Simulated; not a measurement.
# F2: the potential curve near its minimum

Wanted for F2: the potential curve near its minimum.

Program: an electronic-structure code. Level of theory: the levels named in each step. These are calculated values, not measurements.

**What was measured.**

The values below, for gaseous F₂ in its electronic ground state, are compiled in reference works and serve as a guide rather than as fine tests. The bond dissociation energy is given as 37.8 kcal/mol at 298 K [1], 156 kJ/mol [3] and 1.66 eV [2]. The last exceeds the usual zero-kelvin value of 1.60 eV by about the zero-point energy. A static calculation without spin–orbit coupling gives a well deeper than the zero-kelvin dissociation energy by about 0.09 eV: some 0.06 eV is zero-point energy, and 0.03 eV comes from the spin–orbit lowering of the two separated atoms. The dissociation enthalpy at 298 K lies about 0.04 eV above the zero-kelvin value.

The equilibrium bond length is 1.4119 Å from Raman spectroscopy [4], also listed as 1.41 Å [2]. An old value of 1.435 Å [5] is too long. The rotational constant, 0.89 cm⁻¹ [9], agrees with the shorter distance; the longer one would give about 0.86 cm⁻¹.

For the stretching vibration, the harmonic constant is 916.6 cm⁻¹ [2], and this is the number to set beside a harmonic calculation. An older value of 892 cm⁻¹ [8] lies near the observed fundamental, which anharmonicity places some 20 cm⁻¹ below the harmonic constant.

The first ionisation energy is 15.686 eV [2] or, rounded, 15.7 eV [6]; an old value of 15.83 eV [7] is high against the usual 15.7 eV. The electron affinity is 2.96 eV [10], an older value slightly below the usual 3.0–3.1 eV. It is to be compared with a calculation in which the anion is relaxed to its own, much longer bond length. The polarizability volume is 1.3 Å³ [11], a rounded older value.

Sources

[1] a printed reference work, on bond dissociation energies of gaseous molecules
[2] a printed reference work, on atomic polarizabilities and spectroscopic constants of diatomic molecules
[3] a printed reference work, on preparation and properties of halogen fluorides
[4] a printed reference work, on bond lengths and angles of gas-phase inorganic molecules
[5] a printed reference work, on semiempirical orbital calculations compared with observed diatomic molecules
[6] a printed reference work, on Hartree-Fock wave functions of diatomic molecules
[7] a printed reference work, on ionisation energies of atoms and small molecules
[8] a printed reference work, on real-space finite-difference calculations of diatomic molecules
[9] a printed reference work, on rotational energy levels and spectroscopy of linear molecules
[10] a printed reference work, on molecular dipole moments, polarizabilities and electron affinities
[11] a printed reference work, on intermolecular forces, dipole moments and molecular polarizabilities

The values used for the comparison:

From a printed reference work, textbook, for the gas of F2: rotational constant 0.89 cm⁻¹.

The runs below are set against these values where they give the same quantity.

## (1) Starting point

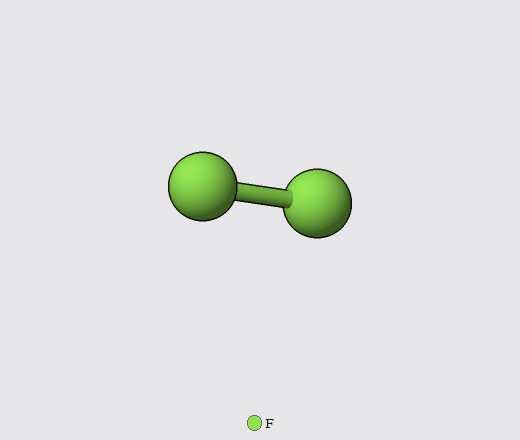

The starting structure, seen from a chosen angle (fluorine green).

Coordinates:

```xyz
2

F     0.0000    0.0000    0.0000
F     0.0000    0.0000    1.4034
```

## (2) A rough first relaxation, PBE-D4/def2-SVP

This run stands in another session on the same molecule. It ended at:

```xyz
2

F     0.0000    0.0000   -0.0036
F     0.0000    0.0000    1.4071
```

## (3) Relaxation, PBE0-D4/def2-TZVPP

This run stands in another session on the same molecule. It ended at:

```xyz
2

F     0.0000    0.0000    0.0139
F     0.0000    0.0000    1.3895
```

## (4) Bond length 1.2106 Å, PBE0-D4/def2-QZVPP

input.yaml reads:

```yaml
crystal:
  periodic: [false, false, false]
  atoms:
    - { symbol: F, position_ang: [0.0, 0.0, 0.0] }
    - { symbol: F, position_ang: [0.0, 0.0, 1.2106] }
basis:
  gaussian: { orbitals: def2-QZVPP.json }
hamiltonian:
  xc: pbe0
  dispersion: d4
```

Launch:

```console
> dft run input.yaml --threads 2 --pin off --max-ram 5120MiB --backend cpu --events-out ev --progress --plain --runs-dir out
```

Log, shortened:

```text
Warning: RAYON_NUM_THREADS=2 ignored (pool sized by the plan → 2); use --threads N
[...]
Functional definition: PBE0
[...]
374 factors; their error is unknown
[...]
mean field -5425.63460020 eV, -199.3883939302 hartree, gradient 7.6e-6 eV, S^2 0.000000; 0 other end points of the search recorded, 0 dependent functions left out
reference -5425.63461192 eV, -199.3883943608 hartree; 9, 9 occupied and 105, 105 virtual orbitals, 374 factors
Total energy: -5425.63878293 eV, -199.3885476426 hartree
```

Run time: 0.79 s. Hardware: 2 threads of Arm Neoverse N1, shared host; peak memory 0.11 GiB.

## (5) Bond length 1.2656 Å, PBE0-D4/def2-QZVPP

input.yaml, as its differences from that of step 4:

```diff
@@ -4,3 +4,3 @@
     - { symbol: F, position_ang: [0.0, 0.0, 0.0] }
-    - { symbol: F, position_ang: [0.0, 0.0, 1.2106] }
+    - { symbol: F, position_ang: [0.0, 0.0, 1.2656] }
 basis:
```

Launch:

```console
> dft run input.yaml --threads 2 --pin off --max-ram 5120MiB --backend cpu --events-out ev --progress --plain --runs-dir out
```

Log, shortened:

```text
Warning: RAYON_NUM_THREADS=2 ignored (pool sized by the plan → 2); use --threads N
[...]
[... 1 set-up line as earlier in the session ...]
[...]
374 factors; their error is unknown
[...]
mean field -5426.12648091 eV, -199.4064702130 hartree, gradient 8.3e-6 eV, S^2 0.000000; 0 other end points of the search recorded, 0 dependent functions left out
reference -5426.12649268 eV, -199.4064706454 hartree; 9, 9 occupied and 105, 105 virtual orbitals, 374 factors
Total energy: -5426.13066220 eV, -199.4066238725 hartree
```

Run time: 0.79 s. Hardware: 2 threads of Arm Neoverse N1, shared host; peak memory 0.11 GiB.

## (6) Bond length 1.3137 Å, PBE0-D4/def2-QZVPP

input.yaml, as its differences from that of step 5:

```diff
@@ -4,3 +4,3 @@
     - { symbol: F, position_ang: [0.0, 0.0, 0.0] }
-    - { symbol: F, position_ang: [0.0, 0.0, 1.2656] }
+    - { symbol: F, position_ang: [0.0, 0.0, 1.3137] }
 basis:
```

Launch:

```console
> dft run input.yaml --threads 2 --pin off --max-ram 5120MiB --backend cpu --events-out ev --progress --plain --runs-dir out
```

Log, shortened:

```text
Warning: RAYON_NUM_THREADS=2 ignored (pool sized by the plan → 2); use --threads N
[...]
[... 1 set-up line as earlier in the session ...]
[...]
374 factors; their error is unknown
[...]
mean field -5426.35485284 eV, -199.4148627264 hartree, gradient 1.3e-5 eV, S^2 0.000000; 0 other end points of the search recorded, 0 dependent functions left out
reference -5426.35486464 eV, -199.4148631600 hartree; 9, 9 occupied and 105, 105 virtual orbitals, 374 factors
Total energy: -5426.35903257 eV, -199.4150163286 hartree
```

Wall time 0.77 s (2 threads of Arm Neoverse N1, shared host); peak memory 0.11 GiB.

## (7) Bond length 1.3481 Å, PBE0-D4/def2-QZVPP

input.yaml, as its differences from that of step 6:

```diff
@@ -4,3 +4,3 @@
     - { symbol: F, position_ang: [0.0, 0.0, 0.0] }
-    - { symbol: F, position_ang: [0.0, 0.0, 1.3137] }
+    - { symbol: F, position_ang: [0.0, 0.0, 1.3481] }
 basis:
```

Launch:

```console
> dft run input.yaml --threads 2 --pin off --max-ram 5120MiB --backend cpu --events-out ev --progress --plain --runs-dir out
```

Log, shortened:

```text
Warning: RAYON_NUM_THREADS=2 ignored (pool sized by the plan → 2); use --threads N
[...]
[... 1 set-up line as earlier in the session ...]
[...]
374 factors; their error is unknown
[...]
mean field -5426.42955928 eV, -199.4176081375 hartree, gradient 1.4e-5 eV, S^2 0.000000; 0 other end points of the search recorded, 0 dependent functions left out
reference -5426.42957110 eV, -199.4176085719 hartree; 9, 9 occupied and 105, 105 virtual orbitals, 374 factors
Total energy: -5426.43373771 eV, -199.4177616918 hartree
```

Wall time 0.78 s (2 threads of Arm Neoverse N1, shared host); peak memory 0.11 GiB.

## (8) Bond length 1.3756 Å, PBE0-D4/def2-QZVPP

input.yaml, as its differences from that of step 7:

```diff
@@ -4,3 +4,3 @@
     - { symbol: F, position_ang: [0.0, 0.0, 0.0] }
-    - { symbol: F, position_ang: [0.0, 0.0, 1.3481] }
+    - { symbol: F, position_ang: [0.0, 0.0, 1.3756] }
 basis:
```

Launch:

```console
> dft run input.yaml --threads 2 --pin off --max-ram 5120MiB --backend cpu --events-out ev --progress --plain --runs-dir out
```

Log, shortened:

```text
Warning: RAYON_NUM_THREADS=2 ignored (pool sized by the plan → 2); use --threads N
[...]
[... 1 set-up line as earlier in the session ...]
[...]
374 factors; their error is unknown
[...]
mean field -5426.44644812 eV, -199.4182287910 hartree, gradient 1.3e-5 eV, S^2 0.000000; 0 other end points of the search recorded, 0 dependent functions left out
reference -5426.44645996 eV, -199.4182292261 hartree; 9, 9 occupied and 105, 105 virtual orbitals, 374 factors
Total energy: -5426.45062539 eV, -199.4183823028 hartree
```

Run time: 0.79 s. Hardware: 2 threads of Arm Neoverse N1, shared host; peak memory 0.11 GiB.

## (9) Bond length 1.41 Å, PBE0-D4/def2-QZVPP

input.yaml, as its differences from that of step 8:

```diff
@@ -4,3 +4,3 @@
     - { symbol: F, position_ang: [0.0, 0.0, 0.0] }
-    - { symbol: F, position_ang: [0.0, 0.0, 1.3756] }
+    - { symbol: F, position_ang: [0.0, 0.0, 1.41] }
 basis:
```

Launch:

```console
> dft run input.yaml --threads 2 --pin off --max-ram 5120MiB --backend cpu --events-out ev --progress --plain --runs-dir out
```

Log, shortened:

```text
Warning: RAYON_NUM_THREADS=2 ignored (pool sized by the plan → 2); use --threads N
[...]
[... 1 set-up line as earlier in the session ...]
[...]
374 factors; their error is unknown
[...]
mean field -5426.42334126 eV, -199.4173796294 hartree, gradient 1.0e-5 eV, S^2 0.000000; 0 other end points of the search recorded, 0 dependent functions left out
reference -5426.42335312 eV, -199.4173800655 hartree; 9, 9 occupied and 105, 105 virtual orbitals, 374 factors
Total energy: -5426.42751693 eV, -199.4175330824 hartree
```

Wall time 0.79 s (2 threads of Arm Neoverse N1, shared host); peak memory 0.11 GiB.

## (10) Bond length 1.4513 Å, PBE0-D4/def2-QZVPP

input.yaml, as its differences from that of step 9:

```diff
@@ -4,3 +4,3 @@
     - { symbol: F, position_ang: [0.0, 0.0, 0.0] }
-    - { symbol: F, position_ang: [0.0, 0.0, 1.41] }
+    - { symbol: F, position_ang: [0.0, 0.0, 1.4513] }
 basis:
```

Launch:

```console
> dft run input.yaml --threads 2 --pin off --max-ram 5120MiB --backend cpu --events-out ev --progress --plain --runs-dir out
```

Log, shortened:

```text
Warning: RAYON_NUM_THREADS=2 ignored (pool sized by the plan → 2); use --threads N
[...]
[... 1 set-up line as earlier in the session ...]
[...]
374 factors; their error is unknown
[...]
mean field -5426.34306996 eV, -199.4144297137 hartree, gradient 8.1e-6 eV, S^2 0.000000; 0 other end points of the search recorded, 0 dependent functions left out
reference -5426.34308187 eV, -199.4144301512 hartree; 9, 9 occupied and 105, 105 virtual orbitals, 374 factors
Total energy: -5426.34724350 eV, -199.4145830884 hartree
```

It took 0.79 s on 2 threads of Arm Neoverse N1, shared host; peak memory 0.11 GiB.

## (11) Bond length 1.4995 Å, PBE0-D4/def2-QZVPP

input.yaml, as its differences from that of step 10:

```diff
@@ -4,3 +4,3 @@
     - { symbol: F, position_ang: [0.0, 0.0, 0.0] }
-    - { symbol: F, position_ang: [0.0, 0.0, 1.4513] }
+    - { symbol: F, position_ang: [0.0, 0.0, 1.4995] }
 basis:
```

Launch:

```console
> dft run input.yaml --threads 2 --pin off --max-ram 5120MiB --backend cpu --events-out ev --progress --plain --runs-dir out
```

Log, shortened:

```text
Warning: RAYON_NUM_THREADS=2 ignored (pool sized by the plan → 2); use --threads N
[...]
[... 1 set-up line as earlier in the session ...]
[...]
374 factors; their error is unknown
[...]
mean field -5426.19392115 eV, -199.4089485959 hartree, gradient 7.4e-6 eV, S^2 0.000000; 0 other end points of the search recorded, 0 dependent functions left out
reference -5426.19393311 eV, -199.4089490353 hartree; 9, 9 occupied and 105, 105 virtual orbitals, 374 factors
Total energy: -5426.19809198 eV, -199.4091018712 hartree
```

Wall time 0.77 s (2 threads of Arm Neoverse N1, shared host); peak memory 0.11 GiB.

## (12) Bond length 1.5682 Å, PBE0-D4/def2-QZVPP

input.yaml, as its differences from that of step 11:

```diff
@@ -4,3 +4,3 @@
     - { symbol: F, position_ang: [0.0, 0.0, 0.0] }
-    - { symbol: F, position_ang: [0.0, 0.0, 1.4995] }
+    - { symbol: F, position_ang: [0.0, 0.0, 1.5682] }
 basis:
```

Launch:

```console
> dft run input.yaml --threads 2 --pin off --max-ram 5120MiB --backend cpu --events-out ev --progress --plain --runs-dir out
```

Log, shortened:

```text
Warning: RAYON_NUM_THREADS=2 ignored (pool sized by the plan → 2); use --threads N
[...]
[... 1 set-up line as earlier in the session ...]
[...]
374 factors; their error is unknown
[...]
mean field -5425.90985373 eV, -199.3985093109 hartree, gradient 5.7e-6 eV, S^2 0.000000; 0 other end points of the search recorded, 0 dependent functions left out
reference -5425.90986578 eV, -199.3985097536 hartree; 9, 9 occupied and 105, 105 virtual orbitals, 374 factors
Total energy: -5425.91402101 eV, -199.3986624554 hartree
```

It took 0.77 s on 2 threads of Arm Neoverse N1, shared host; peak memory 0.11 GiB.

## (13) Bond length 1.2106 Å, PBE-D4/def2-QZVPP

input.yaml reads:

```yaml
crystal:
  periodic: [false, false, false]
  atoms:
    - { symbol: F, position_ang: [0.0, 0.0, 0.0] }
    - { symbol: F, position_ang: [0.0, 0.0, 1.2106] }
basis:
  gaussian: { orbitals: def2-QZVPP.json }
hamiltonian:
  xc: pbe
  dispersion: d4
```

Launch:

```console
> dft run input.yaml --threads 2 --pin off --max-ram 5120MiB --backend cpu --events-out ev --progress --plain --runs-dir out
```

Log, shortened:

```text
Warning: RAYON_NUM_THREADS=2 ignored (pool sized by the plan → 2); use --threads N
[...]
Functional definition: PBE
[...]
374 factors; their error is unknown
[...]
mean field -5425.78521644 eV, -199.3939289748 hartree, gradient 1.6e-5 eV, S^2 0.000000; 0 other end points of the search recorded, 0 dependent functions left out
reference -5425.78523073 eV, -199.3939294999 hartree; 9, 9 occupied and 105, 105 virtual orbitals, 374 factors
Total energy: -5425.79042616 eV, -199.3941204286 hartree
```

Run time: 0.65 s. Hardware: 2 threads of Arm Neoverse N1, shared host; peak memory 0.088 GiB.

## (14) Bond length 1.2656 Å, PBE-D4/def2-QZVPP

input.yaml, as its differences from that of step 13:

```diff
@@ -4,3 +4,3 @@
     - { symbol: F, position_ang: [0.0, 0.0, 0.0] }
-    - { symbol: F, position_ang: [0.0, 0.0, 1.2106] }
+    - { symbol: F, position_ang: [0.0, 0.0, 1.2656] }
 basis:
```

Launch:

```console
> dft run input.yaml --threads 2 --pin off --max-ram 5120MiB --backend cpu --events-out ev --progress --plain --runs-dir out
```

Log, shortened:

```text
Warning: RAYON_NUM_THREADS=2 ignored (pool sized by the plan → 2); use --threads N
[...]
[... 1 set-up line as earlier in the session ...]
[...]
374 factors; their error is unknown
[...]
mean field -5426.36496347 eV, -199.4152342853 hartree, gradient 1.3e-5 eV, S^2 0.000000; 0 other end points of the search recorded, 0 dependent functions left out
reference -5426.36497784 eV, -199.4152348132 hartree; 9, 9 occupied and 105, 105 virtual orbitals, 374 factors
Total energy: -5426.37017077 eV, -199.4154256499 hartree
```

Run time: 0.64 s. Hardware: 2 threads of Arm Neoverse N1, shared host; peak memory 0.089 GiB.

## (15) Bond length 1.3137 Å, PBE-D4/def2-QZVPP

input.yaml, as its differences from that of step 14:

```diff
@@ -4,3 +4,3 @@
     - { symbol: F, position_ang: [0.0, 0.0, 0.0] }
-    - { symbol: F, position_ang: [0.0, 0.0, 1.2656] }
+    - { symbol: F, position_ang: [0.0, 0.0, 1.3137] }
 basis:
```

Launch:

```console
> dft run input.yaml --threads 2 --pin off --max-ram 5120MiB --backend cpu --events-out ev --progress --plain --runs-dir out
```

Log, shortened:

```text
Warning: RAYON_NUM_THREADS=2 ignored (pool sized by the plan → 2); use --threads N
[...]
[... 1 set-up line as earlier in the session ...]
[...]
374 factors; their error is unknown
[...]
mean field -5426.66857777 eV, -199.4263919051 hartree, gradient 4.7e-6 eV, S^2 0.000000; 0 other end points of the search recorded, 0 dependent functions left out
reference -5426.66859221 eV, -199.4263924355 hartree; 9, 9 occupied and 105, 105 virtual orbitals, 374 factors
Total energy: -5426.67378245 eV, -199.4265831736 hartree
```

It took 0.69 s on 2 threads of Arm Neoverse N1, shared host; peak memory 0.088 GiB.

## (16) Bond length 1.3481 Å, PBE-D4/def2-QZVPP

input.yaml, as its differences from that of step 15:

```diff
@@ -4,3 +4,3 @@
     - { symbol: F, position_ang: [0.0, 0.0, 0.0] }
-    - { symbol: F, position_ang: [0.0, 0.0, 1.3137] }
+    - { symbol: F, position_ang: [0.0, 0.0, 1.3481] }
 basis:
```

Launch:

```console
> dft run input.yaml --threads 2 --pin off --max-ram 5120MiB --backend cpu --events-out ev --progress --plain --runs-dir out
```

Log, shortened:

```text
Warning: RAYON_NUM_THREADS=2 ignored (pool sized by the plan → 2); use --threads N
[...]
[... 1 set-up line as earlier in the session ...]
[...]
374 factors; their error is unknown
[...]
mean field -5426.79572819 eV, -199.4310645968 hartree, gradient 4.8e-6 eV, S^2 0.000000; 0 other end points of the search recorded, 0 dependent functions left out
reference -5426.79574267 eV, -199.4310651289 hartree; 9, 9 occupied and 105, 105 virtual orbitals, 374 factors
Total energy: -5426.80093069 eV, -199.4312557849 hartree
```

It took 0.69 s on 2 threads of Arm Neoverse N1, shared host; peak memory 0.088 GiB.

## (17) Bond length 1.3756 Å, PBE-D4/def2-QZVPP

input.yaml, as its differences from that of step 16:

```diff
@@ -4,3 +4,3 @@
     - { symbol: F, position_ang: [0.0, 0.0, 0.0] }
-    - { symbol: F, position_ang: [0.0, 0.0, 1.3481] }
+    - { symbol: F, position_ang: [0.0, 0.0, 1.3756] }
 basis:
```

Launch:

```console
> dft run input.yaml --threads 2 --pin off --max-ram 5120MiB --backend cpu --events-out ev --progress --plain --runs-dir out
```

Log, shortened:

```text
Warning: RAYON_NUM_THREADS=2 ignored (pool sized by the plan → 2); use --threads N
[...]
[... 1 set-up line as earlier in the session ...]
[...]
374 factors; their error is unknown
[...]
mean field -5426.85357154 eV, -199.4331903006 hartree, gradient 3.9e-6 eV, S^2 0.000000; 0 other end points of the search recorded, 0 dependent functions left out
reference -5426.85358605 eV, -199.4331908340 hartree; 9, 9 occupied and 105, 105 virtual orbitals, 374 factors
Total energy: -5426.85877208 eV, -199.4333814168 hartree
```

Run time: 0.68 s. Hardware: 2 threads of Arm Neoverse N1, shared host; peak memory 0.088 GiB.

## (18) Bond length 1.41 Å, PBE-D4/def2-QZVPP

input.yaml, as its differences from that of step 17:

```diff
@@ -4,3 +4,3 @@
     - { symbol: F, position_ang: [0.0, 0.0, 0.0] }
-    - { symbol: F, position_ang: [0.0, 0.0, 1.3756] }
+    - { symbol: F, position_ang: [0.0, 0.0, 1.41] }
 basis:
```

Launch:

```console
> dft run input.yaml --threads 2 --pin off --max-ram 5120MiB --backend cpu --events-out ev --progress --plain --runs-dir out
```

Log, shortened:

```text
Warning: RAYON_NUM_THREADS=2 ignored (pool sized by the plan → 2); use --threads N
[...]
[... 1 set-up line as earlier in the session ...]
[...]
374 factors; their error is unknown
[...]
mean field -5426.88036677 eV, -199.4341750073 hartree, gradient 5.5e-6 eV, S^2 0.000000; 0 other end points of the search recorded, 0 dependent functions left out
reference -5426.88038134 eV, -199.4341755426 hartree; 9, 9 occupied and 105, 105 virtual orbitals, 374 factors
Total energy: -5426.88556460 eV, -199.4343660239 hartree
```

Wall time 0.65 s (2 threads of Arm Neoverse N1, shared host); peak memory 0.088 GiB.

## (19) Bond length 1.4513 Å, PBE-D4/def2-QZVPP

input.yaml, as its differences from that of step 18:

```diff
@@ -4,3 +4,3 @@
     - { symbol: F, position_ang: [0.0, 0.0, 0.0] }
-    - { symbol: F, position_ang: [0.0, 0.0, 1.41] }
+    - { symbol: F, position_ang: [0.0, 0.0, 1.4513] }
 basis:
```

Launch:

```console
> dft run input.yaml --threads 2 --pin off --max-ram 5120MiB --backend cpu --events-out ev --progress --plain --runs-dir out
```

Log, shortened:

```text
Warning: RAYON_NUM_THREADS=2 ignored (pool sized by the plan → 2); use --threads N
[...]
[... 1 set-up line as earlier in the session ...]
[...]
374 factors; their error is unknown
[...]
mean field -5426.85796179 eV, -199.4333516395 hartree, gradient 9.8e-6 eV, S^2 0.000000; 0 other end points of the search recorded, 0 dependent functions left out
reference -5426.85797642 eV, -199.4333521771 hartree; 9, 9 occupied and 105, 105 virtual orbitals, 374 factors
Total energy: -5426.86315597 eV, -199.4335425219 hartree
```

Run time: 0.64 s. Hardware: 2 threads of Arm Neoverse N1, shared host; peak memory 0.088 GiB.

## (20) Bond length 1.4995 Å, PBE-D4/def2-QZVPP

input.yaml, as its differences from that of step 19:

```diff
@@ -4,3 +4,3 @@
     - { symbol: F, position_ang: [0.0, 0.0, 0.0] }
-    - { symbol: F, position_ang: [0.0, 0.0, 1.4513] }
+    - { symbol: F, position_ang: [0.0, 0.0, 1.4995] }
 basis:
```

Launch:

```console
> dft run input.yaml --threads 2 --pin off --max-ram 5120MiB --backend cpu --events-out ev --progress --plain --runs-dir out
```

Log, shortened:

```text
Warning: RAYON_NUM_THREADS=2 ignored (pool sized by the plan → 2); use --threads N
[...]
[... 1 set-up line as earlier in the session ...]
[...]
374 factors; their error is unknown
[...]
mean field -5426.77346094 eV, -199.4302462905 hartree, gradient 2.1e-7 eV, S^2 0.000000; 0 other end points of the search recorded, 0 dependent functions left out
reference -5426.77347564 eV, -199.4302468307 hartree; 9, 9 occupied and 105, 105 virtual orbitals, 374 factors
Total energy: -5426.77865037 eV, -199.4304369985 hartree
```

Wall time 0.66 s (2 threads of Arm Neoverse N1, shared host); peak memory 0.087 GiB.

## (21) Bond length 1.5682 Å, PBE-D4/def2-QZVPP

input.yaml, as its differences from that of step 20:

```diff
@@ -4,3 +4,3 @@
     - { symbol: F, position_ang: [0.0, 0.0, 0.0] }
-    - { symbol: F, position_ang: [0.0, 0.0, 1.4995] }
+    - { symbol: F, position_ang: [0.0, 0.0, 1.5682] }
 basis:
```

Launch:

```console
> dft run input.yaml --threads 2 --pin off --max-ram 5120MiB --backend cpu --events-out ev --progress --plain --runs-dir out
```

Log, shortened:

```text
Warning: RAYON_NUM_THREADS=2 ignored (pool sized by the plan → 2); use --threads N
[...]
[... 1 set-up line as earlier in the session ...]
[...]
374 factors; their error is unknown
[...]
mean field -5426.57618280 eV, -199.4229964523 hartree, gradient 1.6e-5 eV, S^2 0.000000; 0 other end points of the search recorded, 0 dependent functions left out
reference -5426.57619761 eV, -199.4229969967 hartree; 9, 9 occupied and 105, 105 virtual orbitals, 374 factors
Total energy: -5426.58136539 eV, -199.4231869093 hartree
```

It took 0.65 s on 2 threads of Arm Neoverse N1, shared host; peak memory 0.088 GiB.

(Continued in part 2 of 3.)
